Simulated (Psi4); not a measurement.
# SbH3 (SMILES [SbH3]): PBEh-3c/def2-mSVP (density fitting, core potential)

What is the energy change on altering one bond length of SbH3 at PBEh-3c/def2-mSVP (density fitting, core potential)? 

The results are computed with Psi4 1.11.

2 further runs of the same task are left out: 2 set aside as unsound or not needed.

**Experimental background.**

The values are for the gas and come from reference works. The best established concern the shape of the molecule, a threefold-symmetric pyramid with bond angles close to 90°. Microwave spectroscopy gives an Sb–H bond length of 1.704 Å and an H–Sb–H angle of 91.6° [6]. Other compiled bond lengths are 1.7073 ± 0.0025 Å [5] and, as an effective ground-state (r₀) length, 1.71 Å [4]. Other compiled angles are 91.5° [9] and 91.7° [8]. Among these values the lengths span 0.006 Å and the angles 0.2°. The compiled rotational constant is 2.94 cm⁻¹ [4]. It fits this geometry if it refers to rotation about an axis perpendicular to the threefold axis; the constant about the threefold axis itself would be near 2.8 cm⁻¹.

The four fundamentals are equally well placed. Infrared/Raman spectroscopy of the gas puts the symmetric Sb–H stretch ν₁ at 1891 cm⁻¹ and the degenerate stretch ν₃ at 1894 cm⁻¹, so the two nearly coincide [12]. The same source gives 782 cm⁻¹ for the symmetric deformation ν₂ and 831 cm⁻¹ for the degenerate deformation ν₄ [12]. The compiled values 781.5 and 830.9 cm⁻¹ [10] are the same to within rounding. In SbD₃, ν₄ falls to 593 cm⁻¹ [11], lower by a factor of about 1.4, as expected for a motion carried almost wholly by the light atoms.

The first ionisation energy is 9.54 ± 0.03 eV [7], and the ultraviolet absorption has a maximum at 197 nm [13], or about 6.3 eV. The bond dissociation energy for H₂Sb–H is given as 288.3 kJ/mol [13]; the source heads it as a well depth, but it appears to be a dissociation enthalpy near 298 K. Against a static calculation, anharmonicity places the observed stretching fundamentals some 70 cm⁻¹ below the harmonic wavenumbers, and zero-point energy places the H₂Sb–H dissociation energy at 0 K roughly 20 kJ/mol below the well depth; the enthalpy at 298 K lies roughly 6 kJ/mol above the 0 K value.

The electric dipole moment is small. A compiled value of 0.116 D goes back to work of 1951 [15], and the 0.12 D given elsewhere [14] agrees with it to two figures.

The nuclear quadrupole coupling constants e²Qq are also old, from work of 1955. For SbH₃ they are 458.7 ± 0.8 MHz for ¹²¹Sb and 586.0 ± 0.8 MHz for ¹²³Sb [15]. For SbD₃ they are 465.4 ± 0.8 and 592.8 ± 0.8 MHz [15]. Deuteration thus raises the constant by nearly 7 MHz for either nucleus, well beyond the quoted uncertainties. In both species the ¹²³Sb constant is larger by rather more than a quarter, in keeping with the larger quadrupole moment of that nucleus.

The least settled quantity here is the enthalpy of formation of the gas from the elements. The compiled values of 34.681 kcal/mol at 298.15 K [1] and 145.11 kJ/mol [3] are the same figure in different units. Another compiled value at 298.15 K is 34 kcal/mol [2], lower by about 0.7 kcal/mol, which is more than rounding explains.

Sources

[1] a printed reference work, on standard thermochemical properties of inorganic compounds
[2] a printed reference work, on standard thermodynamic data of elements and inorganic compounds
[3] a printed reference work, on standard thermodynamic data of inorganic and small organic substances
[4] a printed reference work, on rotational constants and geometries of four-atomic molecules
[5] a printed reference work, on bonding and structure of organoarsenic and organoantimony compounds
[6] a printed reference work, on gas-phase molecular structures of inorganic molecules
[7] a printed reference work, on ionisation energies of gas-phase atoms and small molecules
[8] a printed reference work, on bond lengths and angles of gas-phase molecules
[9] a printed reference work, on XH stretching frequencies of simple hydrides
[10] a printed reference work, on vibrational frequencies and rotational constants of small molecules
[11] a printed reference work, on vibrational frequencies of pyramidal XH3 molecules
[12] a printed reference work, on spectroscopy and analysis of organoarsenic and related compounds
[13] a printed reference work, on structure and properties of AH3 type molecules
[14] a printed reference work, on dielectric and dipole properties of inorganic substances
[15] a printed reference work, on properties of arsenic, antimony and bismuth trihydrides

This is context; the session makes no direct comparison.

## Step 1: The structure to begin with

SbH3: 4 atoms, total charge 0, spin state singlet. As SMILES, `[SbH3]`. The coordinates come from a PBE0-D4/def2-TZVP relaxation.

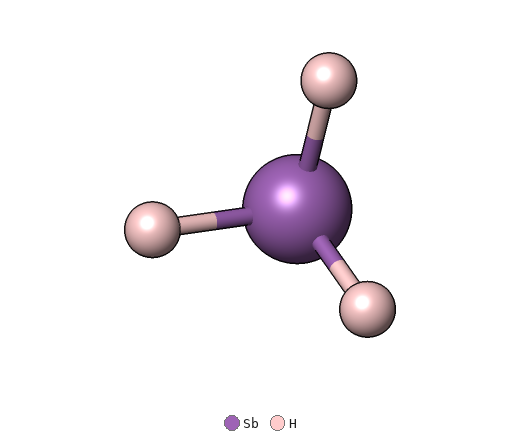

The structure, seen from a chosen angle (antimony purple, hydrogen pink).

## Step 2: Energy and forces at PBEh-3c/def2-mSVP (density fitting, core potential)

The input, calc.inp:

```
memory 1600 MB

molecule m {
  Sb     0.456300    -0.309800    -0.464500
  H      0.843900     0.072200     1.153900
  H     -1.039100    -0.984400     0.008900
  H     -0.261000     1.221900    -0.698300
}

set globals {
  scf_type df
}

gradient('pbeh-3c')
print_variables()
```

Started as:

```sh
$ psi4 -n 1 calc.inp calc.out
```

calc.out (excerpt; [...] marks lines left out):

```text
[...]
    !!!  WARNING: ECP capability is in beta. Please check occupations closely.  !!!
[...]
  Running in c1 symmetry.
[...]
  Nuclear repulsion =   22.034308890304267
[...]
  Multiplicity = 1
[...]
  Nalpha       = 13
  Nbeta        = 13
[...]
    Number of basis functions: 32
[...]
   @DF-RKS iter   1:  -241.98555346147475   -1.96917e+00   9.43259e-03 ADIIS/DIIS
[...]
   @DF-RKS iter   9:  -242.03952720212737   -4.06430e-12   5.13282e-09 DIIS
[...]
    Orbital Energies [Eh]
    ---------------------
    Doubly Occupied:
       1A     -5.937300     2A     -4.123861     3A     -4.123861
       4A     -4.118153     5A     -1.396396     6A     -1.396395
       7A     -1.390985     8A     -1.390984     9A     -1.387434
      10A     -0.644835    11A     -0.387608    12A     -0.387600
      13A     -0.303344
[...]
  @DF-RKS Final Energy:  -242.03952720212737
   => Energetics <=
    Nuclear Repulsion Energy =             22.0343088903042670
    One-Electron Energy =                -465.5771911355336101
    Two-Electron Energy =                 213.8349583590708392
    DFT Exchange-Correlation Energy =     -12.3404730391519877
    Empirical Dispersion Energy =           0.0088697231831163
    VV10 Nonlocal Energy =                  0.0000000000000000
    Total Energy =                       -242.0395272021273740
[...]
 Multipole Moments:
 ------------------------------------------------------------------------------------
     Multipole            Electronic (a.u.)      Nuclear  (a.u.)        Total (a.u.)
 ------------------------------------------------------------------------------------
 L = 1.  Multiply by 2.5417464519 to convert [e a0] to [Debye]
 Dipole X            :          2.7283295           -2.7196881            0.0086415
 Dipole Y            :         -1.8522926            1.8464553           -0.0058373
 Dipole Z            :         -2.7775245            2.7687143           -0.0088102
 Magnitude           :                                                    0.0136517
[...]
  -Total Gradient:
     Atom            X                  Y                   Z
    ------   -----------------  -----------------  -----------------
       1        0.002176479545    -0.001468133662    -0.002221330936
       2        0.000725832910     0.000441480244     0.002205634076
       3       -0.002028199484    -0.001096918748     0.000520832120
       4       -0.000877120494     0.002119443168    -0.000507340559
[...]
```

It took 3.9 s on 1 thread of Intel Xeon 6975P-C (Granite Rapids), shared host; peak memory 0.3 GiB.

## Step 3: The distorted shape at the same level

The input, calc.dat:

```
memory 1600 MB

molecule geom {
  0 1
  Sb
  H 1 r2
  H 1 r3 2 a3
  H 1 r4 3 a4 2 d4

  r2 = 1.878201
  r3 = 1.707458
  a3 = 91.39871
  r4 = 1.707421
  a4 = 91.40171
  d4 = -91.43646
}

set scf_type df

e_tot, wfn = gradient('pbeh-3c', return_wfn=True)
```

Started as:

```sh
$ psi4 -n 1 calc.dat calc.out
```

calc.out (excerpt; [...] marks lines left out):

```text
[...]
    !!!  WARNING: ECP capability is in beta. Please check occupations closely.  !!!
[...]
  Running in c1 symmetry.
[...]
  Nuclear repulsion =   21.365191969508551
[...]
  Multiplicity = 1
[...]
  Nalpha       = 13
  Nbeta        = 13
[...]
    Number of basis functions: 32
[...]
   @DF-RKS iter   1:  -241.97808414544622   -2.03279e+00   9.42111e-03 ADIIS/DIIS
[...]
   @DF-RKS iter   9:  -242.03253516109314   -5.76961e-12   7.79893e-09 DIIS
[...]
    Orbital Energies [Eh]
    ---------------------
    Doubly Occupied:
       1A     -5.942091     2A     -4.128538     3A     -4.128375
       4A     -4.122912     5A     -1.400589     6A     -1.399913
       7A     -1.395507     8A     -1.394924     9A     -1.391947
      10A     -0.637575    11A     -0.389486    12A     -0.373079
      13A     -0.304978
[...]
  @DF-RKS Final Energy:  -242.03253516109314
   => Energetics <=
    Nuclear Repulsion Energy =             21.3651919695085510
    One-Electron Energy =                -464.1964765544644251
    Two-Electron Energy =                 213.1111684553377188
    DFT Exchange-Correlation Energy =     -12.3216854081332308
    Empirical Dispersion Energy =           0.0092663766582514
    VV10 Nonlocal Energy =                  0.0000000000000000
    Total Energy =                       -242.0325351610931364
[...]
 Multipole Moments:
 ------------------------------------------------------------------------------------
     Multipole            Electronic (a.u.)      Nuclear  (a.u.)        Total (a.u.)
 ------------------------------------------------------------------------------------
 L = 1.  Multiply by 2.5417464519 to convert [e a0] to [Debye]
 Dipole X            :         -2.5460806            2.5427670           -0.0033136
 Dipole Y            :         -2.4831180            2.4798475           -0.0032706
 Dipole Z            :         -2.8113885            2.6744847           -0.1369038
 Magnitude           :                                                    0.1369830
[...]
  -Total Gradient:
     Atom            X                  Y                   Z
    ------   -----------------  -----------------  -----------------
       1       -0.001304662477    -0.001284965291    -0.035449868457
       2       -0.000472728047    -0.000459190592     0.036568592558
       3       -0.000318590220     0.002110152795    -0.000568267465
       4        0.002090719784    -0.000371059444    -0.000570212584
[...]
```

Wall time 3.9 s (1 thread of Intel Xeon 6975P-C (Granite Rapids), shared host); peak memory 0.29 GiB.

## Step 4: What came out

At PBEh-3c/def2-mSVP (density fitting, core potential):

| quantity | value |
| --- | --- |
| first shape: total energy | -242.03953 Eh |
| first shape: dipole moment | 0.03 D |
| first shape: HOMO energy | -8.25 eV |
| first shape: LUMO energy | 0.71 eV |
| first shape: HOMO–LUMO gap | 8.97 eV |
| first shape: largest force on an atom | 0.177 eV/Å |
| distorted shape: total energy | -242.03254 Eh |
| distorted shape: dipole moment | 0.35 D |
| distorted shape: HOMO energy | -8.30 eV |
| distorted shape: LUMO energy | 0.19 eV |
| distorted shape: HOMO–LUMO gap | 8.49 eV |
| distorted shape: largest force on an atom | 1.881 eV/Å |
| energy change with the Sb1–H2 bond stretched from 1.707 to 1.878 Å | 0.190 eV |

With the Sb1–H2 bond stretched from 1.707 to 1.878 Å the energy rises by 0.19 eV (18.4 kJ/mol). The first shape isn't relaxed at this level, so the change isn't measured from a minimum.
